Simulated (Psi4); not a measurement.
# Si2 (disilicon): USVWN-RPA/aug-cc-pVDZ (density fitting, stability analysis check)

What is the energy change on altering one bond length of Si2 (disilicon) at USVWN-RPA/aug-cc-pVDZ (density fitting, stability analysis check)? 

Program for the calculation: Psi4 1.11.

3 further runs of the same task are left out: 3 set aside as unsound or not needed.

**Experimental background.**

Disilicon, Si₂: bond, vibration and ionisation of the free molecule

Si₂ has a triplet ground state, X ³Σg⁻, in which a filled σ orbital and two unpaired electrons in the bonding π orbitals together make up roughly a double bond. Reference works put its equilibrium length at 2.24 Å [2], 2.245 Å [3] and 2.25 Å [4], which agree within rounding. The harmonic frequency ωe of the same state is compiled as 510.9 cm⁻¹ [2] and 511.0 cm⁻¹ [4], from spectroscopic data.

The strength of the bond is less settled: the compiled dissociation energies are 314 kJ/mol [5] and 78.1 kcal/mol [6], the second being higher by about 13 kJ/mol. It also lies above the usual value of about 310 kJ/mol, to which the first is close. A dissociation energy taken at zero kelvin, from the lowest vibrational level to ground-state atoms, is smaller than the well depth from a calculation without spin-orbit coupling by about 7 kJ/mol, of which zero-point motion makes up about 3 and the spin-orbit lowering of the two atoms about 4.

Removing one electron from the dimer takes 7.92 eV, a compiled first ionisation potential [1].

Two excited states are represented by compiled frequencies from electronic absorption of matrix-isolated molecules. The D ³Πu state has ωe = 530 cm⁻¹, for silicon vapour trapped in neon or argon [7], slightly above the ground-state frequency. The H ³Σu⁻ state has only 260 cm⁻¹, at 14 K in a matrix where silane had been photolysed [7], which points to a much softer bond.

Sources

[1] a printed reference work, on ionic radii, ionisation potentials and electron affinities
[2] a printed reference work, on molecular orbitals and spectroscopic parameters of dimers
[3] a printed reference work, on spectroscopic constants of diatomic molecules
[4] a printed reference work, on spectroscopic constants of diatomic molecules
[5] a printed reference work, on melting points, boiling points and bond dissociation energies
[6] a printed reference work, on polar covalent bond energies of small molecules
[7] a printed reference work, on spectra of matrix-isolated diatomic molecules

The runs below aren't set against these values.

## (1) Starting point

Si2 has 2 atoms, charge 0, and is taken as a triplet. SMILES: `[Si]=[Si]`. The coordinates come from a GFN2-xTB relaxation.

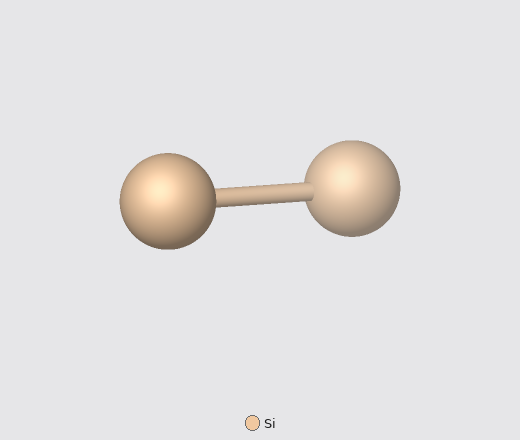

Viewed from a chosen angle; silicon light orange.

## (2) The stability of the SCF solution at USVWN-RPA/aug-cc-pVDZ (density fitting, stability analysis check)

Input file job.py:

```python
import psi4

psi4.set_memory('1600 MB')
psi4.set_num_threads(1)
psi4.set_output_file('output.dat', False)

m = psi4.geometry("""
0 3
Si     0.00000000     0.00000000     0.00000000
Si     0.00000000     0.00000000     4.10866144
units au
symmetry c1
""")

psi4.set_options({
    'basis': 'aug-cc-pVDZ',
    'reference': 'uks',
    'stability_analysis': 'check',
})

E = psi4.energy("SVWN", molecule=m)
print(f'SVWN energy: {E:.10f} Eh')
```

Command:

```sh
$ python job.py
```

output.dat:

```text
[...]
  Running in c1 symmetry.
[...]
  Nuclear repulsion =   47.704100924898796
[...]
  Multiplicity = 3
[...]
  Nalpha       = 15
  Nbeta        = 13
[...]
    Number of basis functions: 54
[...]
   @DF-UKS iter   1:  -577.03576725547521   -2.99664e-01   4.82374e-03 ADIIS/DIIS
[...]
   @DF-UKS iter  13:  -577.10917547744145   -2.03351e-08   5.67574e-08 DIIS
[...]
   @S^2 Observed:                2.001446244E+00
[...]
    Orbital Energies [Eh]
    ---------------------
    Alpha Occupied:
       1A    -65.185036     2A    -65.185031     3A     -5.078428
       4A     -5.078425     5A     -3.523463     6A     -3.523370
       7A     -3.521691     8A     -3.520317     9A     -3.516959
      10A     -3.516864    11A     -0.515403    12A     -0.367742
      13A     -0.236398    14A     -0.235313    15A     -0.215313
    Alpha Virtual:
      16A     -0.129994    17A     -0.114344    18A     -0.021709
      19A     -0.017160    20A      0.012090    21A      0.015363
      22A      0.019217    23A      0.036744    24A      0.045523
      25A      0.046763    26A      0.047443    27A      0.047461
[...]
  @DF-UKS Final Energy:  -577.10917547744145
   => Energetics <=
    Nuclear Repulsion Energy =             47.7041009248987962
    One-Electron Energy =                -896.5385091677164837
    Two-Electron Energy =                 311.6199795440411435
    DFT Exchange-Correlation Energy =     -39.8947467786648602
    Empirical Dispersion Energy =           0.0000000000000000
    VV10 Nonlocal Energy =                  0.0000000000000000
    Total Energy =                       -577.1091754774414539
[...]
 Multipole Moments:
 ------------------------------------------------------------------------------------
     Multipole            Electronic (a.u.)      Nuclear  (a.u.)        Total (a.u.)
 ------------------------------------------------------------------------------------
 L = 1.  Multiply by 2.5417464519 to convert [e a0] to [Debye]
 Dipole X            :         -0.0001041            0.0000000           -0.0001041
 Dipole Y            :         -0.0000022            0.0000000           -0.0000022
 Dipole Z            :          0.0000339            0.0000000            0.0000339
 Magnitude           :                                                    0.0001095
[...]
```

Standard output:

```text
SVWN energy: -577.1091754774 Eh
```

It took 6.9 s on 1 thread of Intel Xeon Platinum 8175M at 2.50GHz (Skylake/Cascade Lake), shared host; peak memory 0.26 GiB.

## (3) The distorted shape

Input file input.inp:

```
memory 1.6 GB

molecule system {
  0 3
  Si
  Si 1 r2

  r2 = 4.3484
  symmetry c1
}

set {
  basis              aug-cc-pVDZ
  reference          uks
  stability_analysis check
}

result, w = energy('svwn', return_wfn=True)
```

Command:

```sh
$ psi4 -n 1 input.inp input.out
```

input.out:

```text
[...]
  Running in c1 symmetry.
[...]
  Nuclear repulsion =   23.852160171860916
[...]
  Multiplicity = 3
[...]
  Nalpha       = 15
  Nbeta        = 13
[...]
    Number of basis functions: 54
[...]
   @DF-UKS iter   1:  -576.93933213347918   -5.60976e-01   3.15135e-03 ADIIS/DIIS
[...]
   @DF-UKS iter   8:  -576.96939010675555   -6.00691e-08   3.62083e-08 DIIS
[...]
   @S^2 Observed:                2.001066838E+00
[...]
    Orbital Energies [Eh]
    ---------------------
    Alpha Occupied:
       1A    -65.212554     2A    -65.212554     3A     -5.100249
       4A     -5.100195     5A     -3.544593     6A     -3.544593
       7A     -3.544588     8A     -3.544588     9A     -3.538779
      10A     -3.538755    11A     -0.429982    12A     -0.425011
      13A     -0.187007    14A     -0.187007    15A     -0.183784
    Alpha Virtual:
      16A     -0.180415    17A     -0.180415    18A     -0.151428
      19A     -0.018921    20A     -0.000084    21A      0.012783
      22A      0.012783    23A      0.027293    24A      0.030830
      25A      0.030830    26A      0.051746    27A      0.058025
[...]
  @DF-UKS Final Energy:  -576.96939010675555
   => Energetics <=
    Nuclear Repulsion Energy =             23.8521601718609162
    One-Electron Energy =                -848.4148312691700085
    Two-Electron Energy =                 287.3070779100563072
    DFT Exchange-Correlation Energy =     -39.7137969195027836
    Empirical Dispersion Energy =           0.0000000000000000
    VV10 Nonlocal Energy =                  0.0000000000000000
    Total Energy =                       -576.9693901067555544
[...]
 Multipole Moments:
 ------------------------------------------------------------------------------------
     Multipole            Electronic (a.u.)      Nuclear  (a.u.)        Total (a.u.)
 ------------------------------------------------------------------------------------
 L = 1.  Multiply by 2.5417464519 to convert [e a0] to [Debye]
 Dipole X            :          0.0000000            0.0000000            0.0000000
 Dipole Y            :         -0.0000000            0.0000000           -0.0000000
 Dipole Z            :         -0.0000022            0.0000000           -0.0000022
 Magnitude           :                                                    0.0000022
[...]
```

Run time: 6.3 s. Hardware: 1 thread of Intel Xeon Platinum 8175M at 2.50GHz (Skylake/Cascade Lake), shared host; peak memory 0.26 GiB.

## (4) Results

At USVWN-RPA/aug-cc-pVDZ (density fitting, stability analysis check):

| quantity | value |
| --- | --- |
| first shape: total energy | -577.10918 Eh |
| first shape: dipole moment | 0.00 D |
| first shape: HOMO energy (highest over α and β) | -5.46 eV |
| first shape: LUMO energy (lowest over α and β) | -5.45 eV |
| first shape: ⟨S²⟩ | 2.001 |
| distorted shape: total energy | -576.96939 Eh |
| distorted shape: dipole moment | 0.00 D |
| distorted shape: HOMO energy (highest over α and β) | -4.65 eV |
| distorted shape: ⟨S²⟩ | 2.001 |
| energy change with the Si1–Si2 bond stretched from 2.174 to 4.348 Å | 3.804 eV |

In words: With the Si1–Si2 bond stretched from 2.174 to 4.348 Å the energy rises by 3.80 eV (367 kJ/mol). The first shape isn't relaxed at this level, so the change isn't measured from a minimum. The SCF solution (distorted shape) is unstable: a lower one exists.
